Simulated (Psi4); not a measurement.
**SiH (SMILES [SiH]), step by step**

We compute a structure relaxation (UCAM-B3LYP/cc-pVTZ), then vibrational wavenumbers of SiH. Input form: an ASE script.

Program for the calculation: Psi4 1.11.

**What is known from experiment.**

Silylidyne, SiH: measured properties of the free radical

All values refer to the gas-phase diatomic molecule and, apart from the plasma measurement, describe its ground state. All are taken from reference works.

Electronic spectroscopy gives the rotational constant of the X ²Π state, B_e = 7.500 cm⁻¹ [5]. For ²⁸SiH this constant corresponds to the compiled bond lengths, which are 1.520 Å [2] and 1.521 Å [3].

For the vibration, molecular spectroscopy gives a harmonic wavenumber ω_e of 2045 cm⁻¹ for ²⁸SiH [4], while another compilation has 2041.8 cm⁻¹ [2]. Both are harmonic constants, so they compare directly with a calculated harmonic frequency and not with an anharmonic fundamental.

Laser-induced fluorescence detects the radical in silane or disilane plasmas, where it is excited from X ²Π to A ²Δ at 413 nm [6]. This corresponds to a photon energy of about 3.0 eV.

The compiled dissociation energy D₀ is 3.06 eV [4]. It is counted from the lowest vibrational level, so a well depth calculated without zero-point energy should be larger by roughly 0.13 eV, which far exceeds the last digit quoted.

Compiled thermochemical data give an enthalpy of formation from the elements of 376.6 ± 8.4 kJ/mol at 298 K [1]. That uncertainty, nearly 0.1 eV, limits how closely the value can test a calculated energy.

Sources

[1] a printed reference work, on enthalpies of formation of free radicals
[2] a printed reference work, on ab initio calculations of small molecule properties
[3] a printed reference work, on bond force constants and lengths of diatomic molecules
[4] a printed reference work, on spectroscopic constants of diatomic molecules
[5] a printed reference work, on spectroscopic constants of diatomic molecules
[6] a printed reference work, on laser-induced fluorescence detection of plasma species

This is context; the session makes no direct comparison.

**1. The molecule**

SiH: 2 atoms, total charge 0, spin state doublet. As SMILES, `[SiH]`. Geometry: relaxed at PBE0-D4/def2-TZVP (4 decimals). The run starts from this shape.

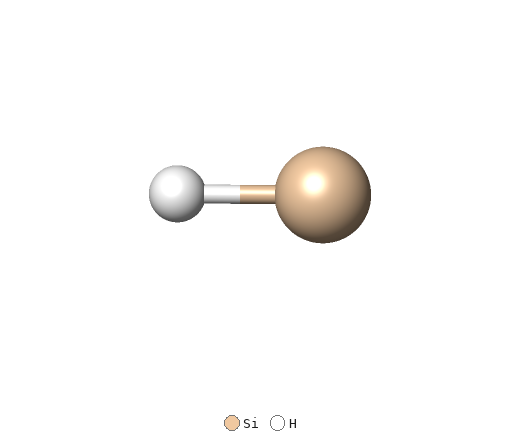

The structure, seen from a chosen angle (silicon light orange, hydrogen white).

**2. A structure relaxation at UCAM-B3LYP/cc-pVTZ (density fitting) (run 1)**

Contents of hsi.sdf:

```

     RDKit          3D

  2  1  0  0  0  0  0  0  0  0999 V2000
    0.0000    0.0000   -0.0076 Si  0  0  0  0  0  1  0  0  0  0  0  0
    0.0000    0.0000    1.5241 H   0  0  0  0  0  0  0  0  0  0  0  0
  2  1  1  0
M  RAD  1   1   2
M  END
$$$$
```

Contents of hsi_ase.py:

```python
import numpy as np
from ase.calculators.psi4 import Psi4
from ase.io import read
from ase.optimize import LBFGS

mol = read('hsi.sdf')
calc = Psi4(atoms=mol, method='cam-b3lyp', basis='cc-pVTZ', memory='1600MB', num_threads=1, charge=0, multiplicity=2, label='hsi', reference='uks')
mol.calc = calc

opt = LBFGS(mol)
done = opt.run(fmax=0.01, steps=40)
print('converged:', done)
for s, p in zip(mol.symbols, mol.positions):
    print(f'{s:2s} {p[0]:12.6f} {p[1]:12.6f} {p[2]:12.6f}')
```

Started as:

```console
python hsi_ase.py
```

hsi.dat:

```text
[...]
  Running in c1 symmetry.
[...]
  Nuclear repulsion =    4.853359977094079
[...]
  Multiplicity = 2
[...]
  Nalpha       = 8
  Nbeta        = 7
[...]
    Number of basis functions: 48
[...]
   @DF-UKS iter   1:  -289.98565480072079   -4.67788e-01   4.06022e-03 DIIS/ADIIS
[...]
   @DF-UKS iter  10:  -289.99814581965234   -1.14255e-11   7.73318e-09 DIIS
[...]
   @S^2 Observed:                7.557945209E-01
[...]
    Orbital Energies [Eh]
    ---------------------
    Alpha Occupied:
       1A    -66.241495     2A     -5.380215     3A     -3.743741
       4A     -3.739982     5A     -3.733501     6A     -0.561624
       7A     -0.337062     8A     -0.244071
    Alpha Virtual:
       9A     -0.074330    10A      0.088464    11A      0.198279
      12A      0.251164    13A      0.258072    14A      0.258648
      15A      0.260707    16A      0.269897    17A      0.289920
      18A      0.297109    19A      0.374009    20A      0.540847
      21A      0.820977    22A      0.823748    23A      1.002425
      24A      1.012453    25A      1.014229    26A      1.018622
[...]
  @DF-UKS Final Energy:  -289.99814581965234
   => Energetics <=
    Nuclear Repulsion Energy =              4.8533599770940787
    One-Electron Energy =                -410.9271396723270868
    Two-Electron Energy =                 132.1546454952651288
    DFT Exchange-Correlation Energy =     -16.0790116196845432
    Empirical Dispersion Energy =           0.0000000000000000
    VV10 Nonlocal Energy =                  0.0000000000000000
    Total Energy =                       -289.9981458196523931
  UHF NO Occupations:
  HONO-2 :    6  A 1.9998944
  HONO-1 :    7  A 1.9972051
[...]
 Multipole Moments:
 ------------------------------------------------------------------------------------
     Multipole            Electronic (a.u.)      Nuclear  (a.u.)        Total (a.u.)
 ------------------------------------------------------------------------------------
 L = 1.  Multiply by 2.5417464519 to convert [e a0] to [Debye]
 Dipole X            :          0.0000000           -0.0000000           -0.0000000
 Dipole Y            :          0.0000000           -0.0000000           -0.0000000
 Dipole Z            :         -1.3326424            1.3800990            0.0474566
 Magnitude           :                                                    0.0474566
[...]
  -Total Gradient:
     Atom            X                  Y                   Z
    ------   -----------------  -----------------  -----------------
       1        0.000000000000     0.000000000000     0.000009873674
       2        0.000000000000    -0.000000000000    -0.000010255311
[...]
```

On the terminal:

```text
Step     Time          Energy          fmax
LBFGS:    0 hh:mm:ss    -7891.251291        0.076798
LBFGS:    1 hh:mm:ss    -7891.251425        0.044620
LBFGS:    2 hh:mm:ss    -7891.251492        0.000527
converged: True
Si     0.000000     0.000000    -0.004982
H     -0.000000     0.000000     1.521483
```

Wall time 28 s (1 thread of AMD EPYC, shared host); peak memory 0.43 GiB.

Steps, from the record of the run:

| step | energy from the first frame kept (eV) | largest force (eV/Å) |
| --- | --- | --- |
| 0 | 0.0000 | 0.0768 |
| 1 | -0.0001 | 0.0446 |
| 2 | -0.0002 | 0.0005 |

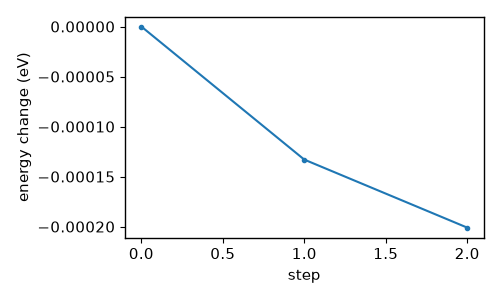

Energy along the run.

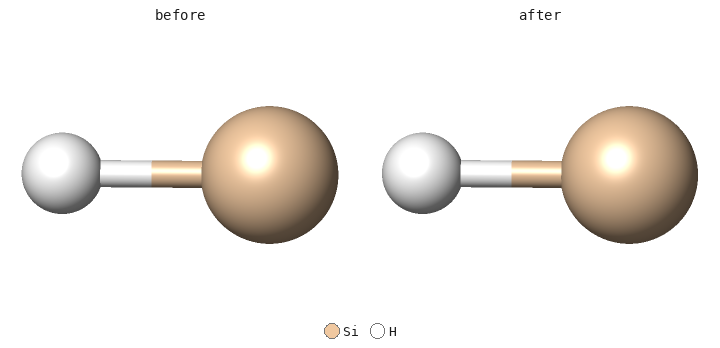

Before and after, at one scale.

After the run. Bond lengths: Si1–H2 1.526 Å.

**3. The harmonic vibrations at UCAM-B3LYP/cc-pVTZ (density fitting) (run 2)**

Contents of run_ase.py:

```python
import numpy as np
from ase.calculators.psi4 import Psi4
from ase import Atoms
from ase.vibrations import Vibrations

mol = Atoms(['Si', 'H'], positions=[
    [0.000000, 0.000000, -0.007418],
    [0.000000, 0.000000, 1.519046],
])
calc = Psi4(atoms=mol, method='cam-b3lyp', basis='cc-pVTZ', memory='1600MB', num_threads=1, charge=0, multiplicity=2, label='hsi', reference='uks')
mol.calc = calc

vib = Vibrations(mol, delta=0.02)
vib.run()
vib.summary()
```

Started as:

```console
python run_ase.py
```

hsi.dat:

```text
[...]
  Running in c1 symmetry.
[...]
  Nuclear repulsion =    4.790593864053737
[...]
  Multiplicity = 2
[...]
  Nalpha       = 8
  Nbeta        = 7
[...]
    Number of basis functions: 48
[...]
   @DF-UKS iter   1:  -289.98579386983823   -4.72540e-01   4.03287e-03 ADIIS/DIIS
[...]
   @DF-UKS iter  10:  -289.99803953907548   -1.26761e-11   8.59238e-09 DIIS
[...]
   @S^2 Observed:                7.557838561E-01
[...]
    Orbital Energies [Eh]
    ---------------------
    Alpha Occupied:
       1A    -66.243086     2A     -5.381428     3A     -3.744948
       4A     -3.741186     5A     -3.734778     6A     -0.559481
       7A     -0.336665     8A     -0.244357
    Alpha Virtual:
       9A     -0.074573    10A      0.085667    11A      0.199380
      12A      0.251108    13A      0.257826    14A      0.258601
      15A      0.260471    16A      0.269554    17A      0.289676
      18A      0.296867    19A      0.373585    20A      0.534908
      21A      0.817687    22A      0.820427    23A      0.999531
      24A      1.011982    25A      1.013762    26A      1.017960
[...]
  @DF-UKS Final Energy:  -289.99803953907548
   => Energetics <=
    Nuclear Repulsion Energy =              4.7905938640537373
    One-Electron Energy =                -410.7954562503799139
    Two-Electron Energy =                 132.0824609838330161
    DFT Exchange-Correlation Energy =     -16.0756381365823131
    Empirical Dispersion Energy =           0.0000000000000000
    VV10 Nonlocal Energy =                  0.0000000000000000
    Total Energy =                       -289.9980395390754779
  UHF NO Occupations:
  HONO-2 :    6  A 1.9998910
  HONO-1 :    7  A 1.9972139
[...]
 Multipole Moments:
 ------------------------------------------------------------------------------------
     Multipole            Electronic (a.u.)      Nuclear  (a.u.)        Total (a.u.)
 ------------------------------------------------------------------------------------
 L = 1.  Multiply by 2.5417464519 to convert [e a0] to [Debye]
 Dipole X            :         -0.0000000            0.0000000           -0.0000000
 Dipole Y            :          0.0000000            0.0000000            0.0000000
 Dipole Z            :         -1.3709392            1.3981810            0.0272418
 Magnitude           :                                                    0.0272418
[...]
  -Total Gradient:
     Atom            X                  Y                   Z
    ------   -----------------  -----------------  -----------------
       1       -0.000000000000    -0.000000000000    -0.005550046312
       2        0.000000000000     0.000000000000     0.005549774961
[...]
```

Standard output:

```text
---------------------
  #    meV     cm^-1
---------------------
  0    0.1i      0.6i
  1    0.0i      0.0i
  2    0.0       0.2
  3    2.0      16.2
  4    2.0      16.2
  5  253.5    2044.3
---------------------
Zero-point energy: 0.129 eV
```

Wall time 91 s (1 thread of AMD EPYC, shared host); peak memory 0.52 GiB.

**4. What came out**

```
                                                     quantity          value
           run 1, UCAM-B3LYP/cc-pVTZ: total energy at the end  -289.99815 Eh
                     run 1, UCAM-B3LYP/cc-pVTZ: dipole moment         0.12 D
run 1, UCAM-B3LYP/cc-pVTZ: HOMO energy (highest over α and β)       -6.64 eV
 run 1, UCAM-B3LYP/cc-pVTZ: LUMO energy (lowest over α and β)       -2.02 eV
                       run 1, UCAM-B3LYP/cc-pVTZ: bond length        1.526 Å
                              run 1, UCAM-B3LYP/cc-pVTZ: ⟨S²⟩          0.756
```

What this shows: The optimisation (run 1, UCAM-B3LYP/cc-pVTZ) took 2 steps and changed the energy by -0.000 eV.
